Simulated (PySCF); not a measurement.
# As2 (SMILES [As]#[As]): PBE/STO-3G

What is the vertical singlet–triplet gap of As2 at PBE/STO-3G? The job is set up through a Python script.

The calculation is run with PySCF 2.14.0.

8 further runs of the same task are left out: 2 that didn't finish, 6 set aside as unsound or not needed.

**What is known from experiment.**

The values describe the free arsenic dimer and come from reference works. For the ground state, X ¹Σg⁺, the compiled equilibrium bond length is 2.103 Å [1] and the compiled harmonic frequency ωe is 429.6 cm⁻¹ [1]. Both refer to the minimum of the potential curve, so a computed bond length and harmonic frequency can be set directly beside them.

The dissociation energy is given as 3.96 eV [1], 91 kcal/mol [3] and 91.6 kcal/mol [4], the last being an old compiled value. The three agree to within 1 kcal/mol, but reference works often draw on the same measurements, so this need not be independent confirmation. The energy is that of breaking the whole triple bond, and the separated atoms have to be computed in their spin-polarised quartet ground state.

The first ionisation potential is compiled as 9.69 eV [2]. It is a difference in total energy between cation and molecule, not an orbital energy.

The enthalpy of formation of the gas from the elements is listed as 53.30 kcal/mol at 0 K [5] and 53.1 kcal/mol at 298.15 K [5]. These are old values and later evaluations are lower, so neither is a sound benchmark. The comparison would also test the description of solid arsenic, the reference state, as much as that of the molecule.

Sources

[1] a printed reference work, on molecular orbitals and spectroscopic parameters of dimers
[2] a printed reference work, on ionic radii, ionisation potentials and electron affinities
[3] a printed reference work, on polar covalent bond energies of small molecules
[4] a printed reference work, on covalent bond energies and electronegativity of elements
[5] a printed reference work, on standard thermochemical data for arsenic and barium compounds

The runs below aren't set against these values.

## Step 1: The structure to begin with

As2: 2 atoms, total charge 0, spin state singlet. SMILES: `[As]#[As]`. Geometry: relaxed at PBE0-D4/def2-TZVP.

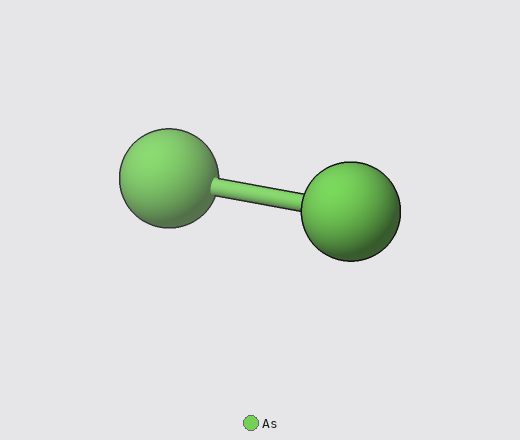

Viewed from a chosen angle; arsenic green.

## Step 2: A single-point energy at PBE/STO-3G

Contents of input.py:

```python
# As2
from pyscf import gto, dft

system = gto.M(
    atom='''
As     0.000000     0.000000     0.004687
As     0.000000     0.000000     3.952343
''',
    unit='bohr',
    max_memory=1860,
    charge=0,
    verbose=3,
    basis='sto-3g',
)

mf = dft.RKS(system)
mf.xc = 'pbe'
mf.conv_tol = 1e-10
mf.grids.level = 5
mf.kernel()
if not mf.converged:
    mf = mf.newton().run(mf.mo_coeff, mf.mo_occ)

e_final = mf.e_tot
print('E(%s) = %.9f' % ('PBE', e_final))
```

On the command line:

```console
$ OMP_NUM_THREADS=1 python input.py
```

The program printed:

```text
converged SCF energy = -4420.37855809182
E(PBE) = -4420.378558092
```

Wall time 2.3 s (1 thread of Arm Neoverse V2, shared host); peak memory 0.24 GiB.

## Step 3: The triplet, same level

Contents of input.py:

```python
from pyscf import gto, dft

mol = gto.Mole()
mol.atom = '''
As       0.000000       0.000000       0.002480
As       0.000000       0.000000       2.091490
'''
mol.spin = 2
mol.verbose = 4
mol.basis = 'sto-3g'
mol.max_memory = 1860
mol.charge = 0
mol.build()

myscf = dft.UKS(mol, xc='pbe')
myscf.grids.level = 5
myscf.conv_tol = 1e-10
myscf.kernel()
if not myscf.converged:
    myscf = myscf.newton().run(myscf.mo_coeff, myscf.mo_occ)

e_tot = myscf.e_tot
print('E = %.10f Eh' % e_tot)
```

On the command line:

```console
$ OMP_NUM_THREADS=1 python input.py
```

The program printed:

```text
PySCF version 2.14.0

[INPUT] num. atoms = 2
[INPUT] num. electrons = 66
[INPUT] charge = 0
[INPUT] spin (= nelec alpha-beta = 2S) = 2
[INPUT] symmetry False subgroup None
[INPUT] Mole.unit = angstrom
[INPUT] Symbol           X                Y                Z      unit          X                Y                Z       unit  Magmom
[INPUT]  1 As     0.000000000000   0.000000000000   0.002480000000 AA    0.000000000000   0.000000000000   0.004686520789 Bohr   0.0
[INPUT]  2 As     0.000000000000   0.000000000000   2.091490000000 AA    0.000000000000   0.000000000000   3.952343292267 Bohr   0.0

nuclear repulsion = 275.859848776157
number of shells = 16
number of NR pGTOs = 108
number of NR cGTOs = 36
basis = sto-3g
ecp = {}

[... 35 lines left out ...]
[... the frontier-level lines of each cycle are left out ...]
[... 3 lines left out ...]
[... 11 lines left out ...]
[... 10 lines left out ...]
[... 6 lines left out ...]
[... 7 lines left out ...]
[... 11 lines left out ...]
[... 11 lines left out ...]
[... 11 lines left out ...]
[... 11 lines left out ...]
[... 5 lines left out ...]

cycle= 16 E= -4420.26986546821  delta_E= -1.74e-05  |g|= 0.000396  |ddm|= 0.0269


cycle= 17 E= -4420.2698680552  delta_E= -2.59e-06  |g|= 2.32e-05  |ddm|= 0.0146


cycle= 18 E= -4420.26986806408  delta_E= -8.87e-09  |g|= 2.99e-06  |ddm|= 0.00093


cycle= 19 E= -4420.26986806422  delta_E= -1.42e-10  |g|= 1.55e-07  |ddm|= 0.000137


cycle= 20 E= -4420.26986806421  delta_E= 2.73e-12  |g|= 1.28e-07  |ddm|= 2.94e-06


Extra cycle  E= -4420.26986806422  delta_E= -4.55e-12  |g|= 1.35e-07  |ddm|= 8.72e-06
converged SCF energy = -4420.26986806422  <S^2> = 2.0005757  2S+1 = 3.0003838
E = -4420.2698680642 Eh
```

It took 7.8 s on 1 thread of Arm Neoverse V2, shared host; peak memory 0.24 GiB.

## Step 4: Results

Level: PBE/STO-3G.

| quantity | value |
| --- | --- |
| singlet: total energy | -4420.37856 Eh |
| singlet: dipole moment | 0.00 D |
| singlet: HOMO energy | -3.57 eV |
| singlet: LUMO energy | 0.19 eV |
| singlet: HOMO–LUMO gap | 3.76 eV |
| triplet: total energy | -4420.26987 Eh |
| triplet: dipole moment | 0.00 D |
| triplet: HOMO energy (highest over α and β) | -0.68 eV |
| triplet: ⟨S²⟩ | 2.001 |
| vertical energy of the triplet above the singlet | 2.958 eV |

In words: At this shape the triplet lies 2.96 eV (68 kcal/mol) above the singlet. In a minimal basis such a difference can be off by several eV, whatever the method.
